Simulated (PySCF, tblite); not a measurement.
# C4H8: changes of charge, part 2 of 2

tblite 0.8.0 and PySCF 2.14.0. Atoms count from 0. The steps go on from the part before.

## 10. Relaxing the molecule at PBE0-D3(BJ)/ma-def2-SVP

This step treats C₄H₈+ (doublet), labelled `C[CH][CH+]C` (the label fixes atoms and charge, not where charge and spin sit).

Job settings and geometry (Å):

```
{"job": {"xc": "PBE0", "basis": "ma-def2-SVP", "d3": "d3bj", "grid": 1, "kind": "geom"}, "charge": 1, "multiplicity": 2}
C      1.915489     0.112063    -0.088047
C      0.515834     0.157587    -0.444509
C     -0.514797    -0.155355     0.423645
C     -1.915624    -0.112431     0.071307
H      2.461656    -0.545602    -0.780605
H      2.098962    -0.186490     0.940873
H      2.392184     1.080435    -0.299997
H      0.266333     0.457109    -1.457314
H     -0.263308    -0.453624     1.436386
H     -2.462187     0.536044     0.772319
H     -2.387345    -1.085117     0.276358
H     -2.104551     0.192690    -0.954811
```

The log of the run:

```text
step   0  E = -156.59508342  max force = 0.022992
step   1  E = -156.59680052  max force = 0.003800
step   2  E = -156.59682855  max force = 0.000124
step   3  E = -156.59682839  max force = 0.000042
optimisation converged
```

It took 33 s on 1 thread of AMD EPYC, shared host.

The steps of the relaxation:

```csv
step,energy from step 0 (eV),largest force component (eV/Å)
0,0.0000,1.1823
1,-0.0467,0.1954
2,-0.0475,0.0064
3,-0.0475,0.0022
```

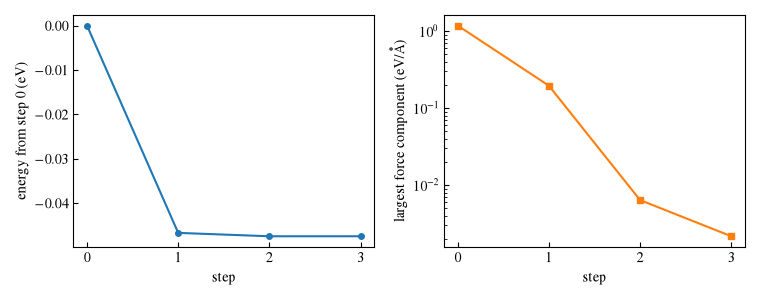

Energy and force, step by step.

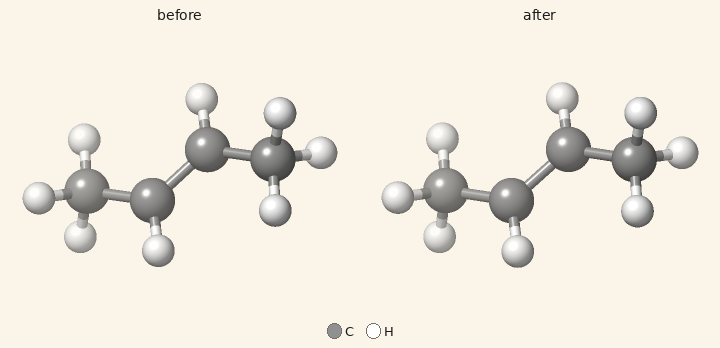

Before and after, at one scale.

Distances of close pairs at the start and the end, largest changes first:

```csv
bond,before (Å),after (Å),change (Å)
C1–C2,1.383,1.414,+0.031
C1–H7,1.085,1.099,+0.014
C2–H8,1.085,1.099,+0.014
C0–H6,1.100,1.111,+0.011
C0–H4,1.100,1.111,+0.011
C3–H10,1.100,1.111,+0.011
C3–H9,1.100,1.111,+0.011
C0–H5,1.087,1.096,+0.010
```

The end geometry stands in the next job.

```csv
at the end point,value
point group (found at 0.08 Å tolerance),C2h
"rotational constants (GHz, main isotopes)","33.701, 3.746, 3.512"
⟨S²⟩,0.753
```

## 11. Harmonic vibrations (C4H8+ (doublet), C[CH][CH+]C): PBE0-D3(BJ)/ma-def2-SVP

Job settings and geometry (Å):

```
{"job": {"xc": "PBE0", "basis": "ma-def2-SVP", "d3": "d3bj", "grid": 2, "kind": "hessian"}, "charge": 1, "multiplicity": 2}
C      1.937490     0.100650    -0.085339
C      0.534004     0.155207    -0.445750
C     -0.533666    -0.154890     0.428553
C     -1.937160    -0.100358     0.068198
H      2.469920    -0.566586    -0.796866
H      2.137433    -0.204429     0.948709
H      2.407290     1.084775    -0.298266
H      0.274164     0.457445    -1.470136
H     -0.273777    -0.457837     1.452716
H     -2.471768     0.561066     0.783273
H     -2.404387    -1.087164     0.275080
H     -2.137364     0.209353    -0.964423
```

The log of the run:

```text
coarse grid: 9304 points
cycle   1  E = -156.5538807070  dE =  4.488e-01  |g| = 1.916e-01  |ddm| = 2.475e+00
cycle   2  E = -156.5485818151  dE =  5.299e-03  |g| = 2.187e-01  |ddm| = 5.077e-01
cycle   3  E = -156.5741745892  dE = -2.559e-02  |g| = 2.399e-02  |ddm| = 2.336e-01
cycle   4  E = -156.5744843859  dE = -3.098e-04  |g| = 7.679e-03  |ddm| = 4.047e-02
cycle   5  E = -156.5745212276  dE = -3.684e-05  |g| = 2.336e-03  |ddm| = 1.097e-02
cycle   6  E = -156.5745259416  dE = -4.714e-06  |g| = 6.784e-04  |ddm| = 4.080e-03
final grid: 87808 points
cycle   7  E = -156.5968457311  dE = -2.066e-05  |g| = 4.101e-03  |ddm| = 2.474e-02
cycle   8  E = -156.5968464906  dE = -7.594e-07  |g| = 3.974e-03  |ddm| = 7.919e-03
cycle   9  E = -156.5968549671  dE = -8.477e-06  |g| = 8.889e-05  |ddm| = 3.831e-03
cycle  10  E = -156.5968549724  dE = -5.307e-09  |g| = 2.927e-05  |ddm| = 1.830e-04
cycle  11  E = -156.5968549732  dE = -7.951e-10  |g| = 1.557e-05  |ddm| = 5.796e-05
cycle  12  E = -156.5968549733  dE = -1.621e-10  |g| = 7.729e-06  |ddm| = 2.786e-05
cycle  13  E = -156.5968549734  dE = -5.048e-11  |g| = 1.013e-06  |ddm| = 1.391e-05
converged SCF energy = -156.5968549734

mode    cm-1
  1     112.0
  2     129.6
  3     140.2
  4     282.0
  5     494.9
  6     753.3
  7     761.4
  8     848.9
  9     871.9
 10     943.6
 11    1023.1
 12    1177.5
 13    1200.5
 14    1263.8
 15    1279.6
 16    1309.3
 17    1315.8
 18    1370.7
 19    1376.2
 20    1423.7
 21    1472.9
 22    1640.7
 23    2985.0
 24    2993.1
 25    3032.7
 26    3035.5
 27    3173.8
 28    3181.2
 29    3201.4
 30    3201.8
ZPE 275.117  H(298)-E 293.498  G(298)-E 200.865 kJ/mol  S 310.69 J/(mol K)
```

It took 8.1 min on 1 thread of AMD EPYC, shared host; peak memory 1.8 GiB.

Zero-point energy 275.12 kJ/mol (xTB gave 266.14).

## 12. Single point (C4H8): PBE0-D3(BJ)/ma-def2-TZVP

Geometry: PBE0-D3(BJ)/ma-def2-SVP, that of another charge or spin state.

Settings changed since step 11:

```diff
@@ -1,2 +1,2 @@
-{"job": {"xc": "PBE0", "basis": "ma-def2-SVP", "d3": "d3bj", "grid": 2, "kind": "hessian"}, "charge": 1, "multiplicity": 2}
+{"job": {"kind": "sp", "xc": "PBE0", "basis": "ma-def2-TZVP", "d3": "d3bj", "grid": 2}, "charge": 0, "multiplicity": 1}
 C      1.937490     0.100650    -0.085339
```

The log of the run:

```text
coarse grid: 9304 points
cycle   1  E = -157.0487312024  dE =  1.671e-01  |g| = 3.659e-01  |ddm| = 2.391e+00
cycle   2  E = -157.0426599050  dE =  6.071e-03  |g| = 4.026e-01  |ddm| = 6.590e-01
cycle   3  E = -157.0862984007  dE = -4.364e-02  |g| = 1.544e-02  |ddm| = 3.467e-01
cycle   4  E = -157.0863343787  dE = -3.598e-05  |g| = 1.061e-02  |ddm| = 2.444e-02
cycle   5  E = -157.0863610536  dE = -2.667e-05  |g| = 2.024e-03  |ddm| = 8.822e-03
cycle   6  E = -157.0863620126  dE = -9.590e-07  |g| = 1.602e-04  |ddm| = 1.723e-03
final grid: 87808 points
cycle   7  E = -157.0745177526  dE = -4.638e-05  |g| = 6.463e-03  |ddm| = 1.758e-01
cycle   8  E = -157.0745156308  dE =  2.122e-06  |g| = 6.969e-03  |ddm| = 1.404e-02
cycle   9  E = -157.0745283553  dE = -1.272e-05  |g| = 2.079e-04  |ddm| = 5.443e-03
cycle  10  E = -157.0745283645  dE = -9.174e-09  |g| = 1.130e-04  |ddm| = 4.760e-04
cycle  11  E = -157.0745283675  dE = -3.046e-09  |g| = 2.522e-05  |ddm| = 1.162e-04
converged SCF energy = -157.0745283675
```

Wall time 10 s (1 thread of AMD EPYC, shared host); peak memory 0.6 GiB.

## 13. Single point (C₄H₈+ (doublet), C[CH][CH+]C): PBE0-D3(BJ)/ma-def2-TZVP

Geometry: PBE0-D3(BJ)/ma-def2-SVP.

Settings changed since step 12:

```diff
@@ -1,2 +1,2 @@
-{"job": {"kind": "sp", "xc": "PBE0", "basis": "ma-def2-TZVP", "d3": "d3bj", "grid": 2}, "charge": 0, "multiplicity": 1}
+{"job": {"kind": "sp", "xc": "PBE0", "basis": "ma-def2-TZVP", "d3": "d3bj", "grid": 2}, "charge": 1, "multiplicity": 2}
 C      1.937490     0.100650    -0.085339
```

The log of the run:

```text
final grid: 87808 points
cycle   1  E = -156.7057906308  dE =  1.286e-02  |g| = 3.185e-01  |ddm| = 5.303e-01
cycle   2  E = -156.6817952422  dE =  2.400e-02  |g| = 3.784e-01  |ddm| = 5.165e-01
cycle   3  E = -156.7623342404  dE = -8.054e-02  |g| = 1.659e-02  |ddm| = 2.931e-01
cycle   4  E = -156.7624438409  dE = -1.096e-04  |g| = 1.109e-02  |ddm| = 1.740e-02
cycle   5  E = -156.7625061181  dE = -6.228e-05  |g| = 1.472e-03  |ddm| = 8.946e-03
cycle   6  E = -156.7625089877  dE = -2.870e-06  |g| = 4.681e-04  |ddm| = 2.698e-03
cycle   7  E = -156.7625092660  dE = -2.784e-07  |g| = 9.673e-05  |ddm| = 8.525e-04
cycle   8  E = -156.7625092774  dE = -1.134e-08  |g| = 2.791e-05  |ddm| = 2.115e-04
cycle   9  E = -156.7625092780  dE = -6.210e-10  |g| = 5.610e-06  |ddm| = 4.320e-05
converged SCF energy = -156.7625092780
```

Wall time 20 s (1 thread of AMD EPYC, shared host); peak memory 0.64 GiB.

## 14. Single point (C₄H₈): PBE0-D3(BJ)/ma-def2-TZVP in acetonitrile

Geometry: PBE0-D3(BJ)/ma-def2-SVP.

Job settings and geometry (Å):

```
{"job": {"kind": "sp", "xc": "PBE0", "basis": "ma-def2-TZVP", "d3": "d3bj", "grid": 2, "solvent": "acetonitrile"}, "charge": 0, "multiplicity": 1}
C      1.951706     0.120288    -0.108506
C      0.493769     0.150759    -0.429527
C     -0.493746    -0.150660     0.420858
C     -1.951662    -0.120523     0.099780
H      2.492462    -0.580855    -0.766236
H      2.130707    -0.185054     0.933327
H      2.415398     1.110028    -0.257204
H      0.225508     0.446413    -1.453515
H     -0.225462    -0.446367     1.444814
H     -2.492977     0.578999     0.758752
H     -2.414642    -1.110876     0.246640
H     -2.130813     0.186528    -0.941524
```

The log of the run:

```text
final grid: 87808 points
cycle   1  E = -157.0879036723  dE = -1.423e-04  |g| = 1.134e-02  |ddm| = 1.613e-01
cycle   2  E = -157.0879025351  dE =  1.137e-06  |g| = 1.203e-02  |ddm| = 2.724e-02
cycle   3  E = -157.0879415304  dE = -3.900e-05  |g| = 3.843e-04  |ddm| = 9.168e-03
cycle   4  E = -157.0879415835  dE = -5.304e-08  |g| = 2.914e-04  |ddm| = 1.765e-03
cycle   5  E = -157.0879416031  dE = -1.959e-08  |g| = 6.099e-05  |ddm| = 4.818e-04
cycle   6  E = -157.0879416040  dE = -9.838e-10  |g| = 5.584e-06  |ddm| = 7.154e-05
converged SCF energy = -157.0879416040
```

It took 9.9 s on 1 thread of AMD EPYC, shared host; peak memory 0.69 GiB.

## 15. Single point (C₄H₈+ (doublet), C[CH][CH+]C): PBE0-D3(BJ)/ma-def2-TZVP in acetonitrile

Geometry: PBE0-D3(BJ)/ma-def2-SVP.

Job settings and geometry (Å):

```
{"job": {"kind": "sp", "xc": "PBE0", "basis": "ma-def2-TZVP", "d3": "d3bj", "grid": 2, "solvent": "acetonitrile"}, "charge": 1, "multiplicity": 2}
C      1.937490     0.100650    -0.085339
C      0.534004     0.155207    -0.445750
C     -0.533666    -0.154890     0.428553
C     -1.937160    -0.100358     0.068198
H      2.469920    -0.566586    -0.796866
H      2.137433    -0.204429     0.948709
H      2.407290     1.084775    -0.298266
H      0.274164     0.457445    -1.470136
H     -0.273777    -0.457837     1.452716
H     -2.471768     0.561066     0.783273
H     -2.404387    -1.087164     0.275080
H     -2.137364     0.209353    -0.964423
```

The log of the run:

```text
final grid: 87808 points
cycle   1  E = -156.8541378756  dE = -4.721e-04  |g| = 1.321e-02  |ddm| = 1.656e-01
cycle   2  E = -156.8541282713  dE =  9.604e-06  |g| = 1.429e-02  |ddm| = 2.913e-02
cycle   3  E = -156.8542412477  dE = -1.130e-04  |g| = 1.196e-03  |ddm| = 1.042e-02
cycle   4  E = -156.8542419822  dE = -7.345e-07  |g| = 4.894e-04  |ddm| = 1.424e-03
cycle   5  E = -156.8542421588  dE = -1.766e-07  |g| = 1.721e-04  |ddm| = 5.947e-04
cycle   6  E = -156.8542421893  dE = -3.047e-08  |g| = 3.533e-05  |ddm| = 2.583e-04
cycle   7  E = -156.8542421914  dE = -2.058e-09  |g| = 5.525e-06  |ddm| = 8.365e-05
converged SCF energy = -156.8542421914
```

Run time: 16 s. Hardware: 1 thread of AMD EPYC, shared host; peak memory 0.69 GiB.

## 16. Single point (C₄H₈): PBE0-D3(BJ)/ma-def2-TZVP in tetrahydrofuran

Geometry: PBE0-D3(BJ)/ma-def2-SVP.

Job settings and geometry (Å):

```
{"job": {"kind": "sp", "xc": "PBE0", "basis": "ma-def2-TZVP", "d3": "d3bj", "grid": 2, "solvent": "tetrahydrofuran"}, "charge": 0, "multiplicity": 1}
C      1.951706     0.120288    -0.108506
C      0.493769     0.150759    -0.429527
C     -0.493746    -0.150660     0.420858
C     -1.951662    -0.120523     0.099780
H      2.492462    -0.580855    -0.766236
H      2.130707    -0.185054     0.933327
H      2.415398     1.110028    -0.257204
H      0.225508     0.446413    -1.453515
H     -0.225462    -0.446367     1.444814
H     -2.492977     0.578999     0.758752
H     -2.414642    -1.110876     0.246640
H     -2.130813     0.186528    -0.941524
```

The log of the run:

```text
final grid: 87808 points
cycle   1  E = -157.0874732658  dE = -9.514e-05  |g| = 9.582e-03  |ddm| = 1.344e-01
cycle   2  E = -157.0874715526  dE =  1.713e-06  |g| = 1.030e-02  |ddm| = 2.163e-02
cycle   3  E = -157.0875001662  dE = -2.861e-05  |g| = 3.171e-04  |ddm| = 7.915e-03
cycle   4  E = -157.0875001974  dE = -3.116e-08  |g| = 2.400e-04  |ddm| = 1.257e-03
cycle   5  E = -157.0875002106  dE = -1.325e-08  |g| = 4.966e-05  |ddm| = 3.786e-04
cycle   6  E = -157.0875002113  dE = -6.575e-10  |g| = 4.916e-06  |ddm| = 5.695e-05
converged SCF energy = -157.0875002113
```

It took 11 s on 1 thread of AMD EPYC, shared host; peak memory 0.69 GiB.

## 17. Single point (C4H8+ (doublet), C[CH][CH+]C): PBE0-D3(BJ)/ma-def2-TZVP in tetrahydrofuran

Geometry: PBE0-D3(BJ)/ma-def2-SVP.

Job settings and geometry (Å):

```
{"job": {"kind": "sp", "xc": "PBE0", "basis": "ma-def2-TZVP", "d3": "d3bj", "grid": 2, "solvent": "tetrahydrofuran"}, "charge": 1, "multiplicity": 2}
C      1.937490     0.100650    -0.085339
C      0.534004     0.155207    -0.445750
C     -0.533666    -0.154890     0.428553
C     -1.937160    -0.100358     0.068198
H      2.469920    -0.566586    -0.796866
H      2.137433    -0.204429     0.948709
H      2.407290     1.084775    -0.298266
H      0.274164     0.457445    -1.470136
H     -0.273777    -0.457837     1.452716
H     -2.471768     0.561066     0.783273
H     -2.404387    -1.087164     0.275080
H     -2.137364     0.209353    -0.964423
```

The log of the run:

```text
final grid: 87808 points
cycle   1  E = -156.8440946095  dE = -3.364e-04  |g| = 1.166e-02  |ddm| = 1.442e-01
cycle   2  E = -156.8440829739  dE =  1.164e-05  |g| = 1.288e-02  |ddm| = 2.326e-02
cycle   3  E = -156.8441752408  dE = -9.227e-05  |g| = 1.038e-03  |ddm| = 9.393e-03
cycle   4  E = -156.8441757650  dE = -5.242e-07  |g| = 4.022e-04  |ddm| = 1.094e-03
cycle   5  E = -156.8441758823  dE = -1.174e-07  |g| = 1.431e-04  |ddm| = 4.540e-04
cycle   6  E = -156.8441759037  dE = -2.133e-08  |g| = 2.982e-05  |ddm| = 2.049e-04
cycle   7  E = -156.8441759051  dE = -1.425e-09  |g| = 4.635e-06  |ddm| = 6.849e-05
converged SCF energy = -156.8441759051
```

It took 16 s on 1 thread of AMD EPYC, shared host; peak memory 0.69 GiB.

## 18. Single point (C4H8− (doublet)): PBE0-D3(BJ)/ma-def2-TZVP

Geometry: PBE0-D3(BJ)/ma-def2-SVP, that of another charge or spin state.

Job settings and geometry (Å):

```
{"job": {"kind": "sp", "xc": "PBE0", "basis": "ma-def2-TZVP", "d3": "d3bj", "grid": 2}, "charge": -1, "multiplicity": 2}
C      1.951706     0.120288    -0.108506
C      0.493769     0.150759    -0.429527
C     -0.493746    -0.150660     0.420858
C     -1.951662    -0.120523     0.099780
H      2.492462    -0.580855    -0.766236
H      2.130707    -0.185054     0.933327
H      2.415398     1.110028    -0.257204
H      0.225508     0.446413    -1.453515
H     -0.225462    -0.446367     1.444814
H     -2.492977     0.578999     0.758752
H     -2.414642    -1.110876     0.246640
H     -2.130813     0.186528    -0.941524
```

The log of the run:

```text
final grid: 87808 points
cycle   1  E = -157.0495997117  dE = -5.226e-03  |g| = 3.890e-02  |ddm| = 6.951e+01
cycle   2  E = -157.0500965772  dE = -4.969e-04  |g| = 4.366e-02  |ddm| = 2.254e+01
cycle   3  E = -157.0511961653  dE = -1.100e-03  |g| = 2.794e-03  |ddm| = 6.253e+00
cycle   4  E = -157.0512817892  dE = -8.562e-05  |g| = 1.680e-03  |ddm| = 8.440e+00
cycle   5  E = -157.0512954806  dE = -1.369e-05  |g| = 9.482e-04  |ddm| = 2.345e+00
cycle   6  E = -157.0513012334  dE = -5.753e-06  |g| = 3.619e-04  |ddm| = 1.406e+00
cycle   7  E = -157.0513044335  dE = -3.200e-06  |g| = 1.644e-04  |ddm| = 1.395e+00
cycle   8  E = -157.0513048844  dE = -4.510e-07  |g| = 1.614e-04  |ddm| = 7.834e-01
cycle   9  E = -157.0513049548  dE = -7.032e-08  |g| = 3.568e-05  |ddm| = 3.449e-01
cycle  10  E = -157.0513049666  dE = -1.185e-08  |g| = 8.646e-06  |ddm| = 3.346e-01
cycle  11  E = -157.0513049673  dE = -7.221e-10  |g| = 4.453e-06  |ddm| = 7.418e-02
converged SCF energy = -157.0513049673
```

Run time: 22 s. Hardware: 1 thread of AMD EPYC, shared host; peak memory 0.64 GiB.

## 19. Single point (C4H8− (doublet)): PBE0-D3(BJ)/ma-def2-TZVP in acetonitrile

Geometry: PBE0-D3(BJ)/ma-def2-SVP, that of another charge or spin state.

Settings changed since step 18:

```diff
@@ -1,2 +1,2 @@
-{"job": {"kind": "sp", "xc": "PBE0", "basis": "ma-def2-TZVP", "d3": "d3bj", "grid": 2}, "charge": -1, "multiplicity": 2}
+{"job": {"kind": "sp", "xc": "PBE0", "basis": "ma-def2-TZVP", "d3": "d3bj", "grid": 2, "solvent": "acetonitrile"}, "charge": -1, "multiplicity": 2}
 C      1.951706     0.120288    -0.108506
```

The log of the run:

```text
final grid: 87808 points
cycle   1  E = -157.0975993908  dE = -7.982e-04  |g| = 1.826e-02  |ddm| = 9.151e+00
cycle   2  E = -157.0977748244  dE = -1.754e-04  |g| = 1.933e-02  |ddm| = 1.834e+00
cycle   3  E = -157.0980159650  dE = -2.411e-04  |g| = 2.165e-03  |ddm| = 9.391e-01
cycle   4  E = -157.0981102936  dE = -9.433e-05  |g| = 1.575e-03  |ddm| = 3.086e+00
cycle   5  E = -157.0981926532  dE = -8.236e-05  |g| = 1.008e-03  |ddm| = 5.546e+00
cycle   6  E = -157.0982156610  dE = -2.301e-05  |g| = 4.982e-04  |ddm| = 4.452e+00
cycle   7  E = -157.0982195256  dE = -3.865e-06  |g| = 2.142e-04  |ddm| = 2.659e+00
cycle   8  E = -157.0982206680  dE = -1.142e-06  |g| = 1.425e-04  |ddm| = 1.237e+00
cycle   9  E = -157.0982213351  dE = -6.671e-07  |g| = 1.147e-04  |ddm| = 9.758e-01
cycle  10  E = -157.0982215364  dE = -2.013e-07  |g| = 6.262e-05  |ddm| = 4.418e-01
cycle  11  E = -157.0982216269  dE = -9.054e-08  |g| = 3.172e-05  |ddm| = 2.862e-01
cycle  12  E = -157.0982216567  dE = -2.983e-08  |g| = 3.619e-05  |ddm| = 9.167e-02
cycle  13  E = -157.0982216135  dE =  4.321e-08  |g| = 2.837e-05  |ddm| = 1.634e-01
cycle  14  E = -157.0982215833  dE =  3.021e-08  |g| = 1.776e-05  |ddm| = 2.495e-01
cycle  15  E = -157.0982215874  dE = -4.038e-09  |g| = 1.675e-05  |ddm| = 8.179e-02
converged SCF energy = -157.0982215874
```

It took 33 s on 1 thread of AMD EPYC, shared host; peak memory 0.69 GiB.

## 20. Changes of charge: PBE0-D3(BJ)/ma-def2-TZVP

This step combines the energies above: geometries from PBE0-D3(BJ)/ma-def2-SVP, zero-point and thermal terms from PBE0-D3(BJ)/ma-def2-SVP.

Settings changed since step 19:

```diff
@@ -1,2 +1,2 @@
-{"job": {"kind": "sp", "xc": "PBE0", "basis": "ma-def2-TZVP", "d3": "d3bj", "grid": 2, "solvent": "acetonitrile"}, "charge": -1, "multiplicity": 2}
+{"job": {"kind": "rx", "dirs": [1, -1], "geom": {"xc": "PBE0", "basis": "ma-def2-SVP", "d3": "d3bj", "grid": 1}, "hess": 1, "level": {"xc": "PBE0", "basis": "ma-def2-TZVP", "d3": "d3bj", "solvents": ["acetonitrile", "tetrahydrofuran"]}}, "charge": 0, "multiplicity": 1}
 C      1.951706     0.120288    -0.108506
```

Output (the driver's rows laid out field by field):

```text
ionisation and electron attachment, PBE0-D3(BJ)/ma-def2-TZVP // PBE0-D3(BJ)/ma-def2-SVP

row 1
  change                  oxidation
  charge                  1
  multiplicity            2
  vertical_ev             9.0155
  vertical_s2             0.753
  formula                 C4H8
  smiles                  C[CH][CH+]C
  kept                    yes
  pieces                  1
  point_group             C2h
  adiabatic_electronic_ev 8.7881
  adiabatic_ev            8.705
  free_energy_ev          8.6644
  s2                      0.753
  bonds_moved             1 2 1.338 1.414; 0 1 1.493 1.45; 2 3 1.493 1.45; 0 4 1.103 1.111
  spin_on                 1 C 0.424; 2 C 0.424
  charge_moved            2 C 0.23; 1 C 0.23; 4 H 0.083; 10 H 0.083
  vertical_back_ev        8.4905
  relaxation_parent_ev    0.2976
  relaxation_ion_ev       0.2275
  reorganisation_ev       0.5251
  solution                solvent acetonitrile, absolute_potential_v 6.2356, solvation_parent_kj -6.5, solvation_ion_kj -240.84; solvent tetrahydrofuran, absolute_potential_v 6.4975, solvation_parent_kj -5.34, solvation_ion_kj -214.42

row 2
  change                  reduction
  charge                  -1
  multiplicity            2
  vertical_ev             -0.9296
  vertical_s2             0.75
  unbound                 yes
```

Run time: 16 min. Hardware: 1 thread of AMD EPYC, shared host; peak memory 0.69 GiB.

Energy taken up on oxidation, or given off on reduction (eV; adiabatic with zero-point energy):

```csv
change,product,vertical,adiabatic,free energy,reorganisation,⟨S²⟩
oxidation (multiplicity 2),C[CH][CH+]C,9.02,8.71,8.66,0.53,0.75
reduction (multiplicity 2),–,-0.93,–,–,–,–
```

On oxidation to multiplicity 2 charge changes most on C2 (+0.23 e), C1 (+0.23 e), H4 (+0.08 e); the spin sits on C1 (0.42), C2 (0.42); the bond C1–C2 goes from 1.338 to 1.414 Å; the absolute potential is 6.24 V in acetonitrile, 6.50 V in tetrahydrofuran.

## 21. Summary of results

The summary covers parts 1 to 2.

```
                                    quantity                                                      value
   strongest single infrared mode (GFN2-xTB)                                      3059 cm⁻¹, 174 km/mol
                zero-point energy (GFN2-xTB)                                              66.6 kcal/mol
                                 point group                                                        C2h
        rotational constants (main isotopes)                                      34.64, 3.72, 3.51 GHz
ionisation energy (PBE0-D3(BJ)/ma-def2-TZVP)                        vertical 9.02 eV, adiabatic 8.71 eV
electron affinity (PBE0-D3(BJ)/ma-def2-TZVP)  vertical -0.93 eV (unbound: the value hangs on the basis)
```

All 30 modes are real, so the xTB geometry is a minimum. The strongest single mode, at 3059 cm⁻¹, moves mainly H7 and H8. Unscaled tight-binding wavenumbers are off by several per cent, some by more. Its intensities can rank the bands wrongly. The optimisation took 3 steps and gained 0.042 eV; among the close pairs (by a distance rule), C1–H7 changed most, from 1.083 to 1.099 Å (PBE0/ma-def2-SVP). At PBE0-D3(BJ)/ma-def2-TZVP, relaxation with the zero-point term after oxidation moves the energy taken up from 9.02 eV (vertical) to 8.71 eV (adiabatic, with zero-point energy).

Measured vertical value: 9.11 eV (a printed reference work, data compilation); the calculated vertical value at PBE0-D3(BJ)/ma-def2-TZVP, 9.02 eV, differs by -0.09 eV.
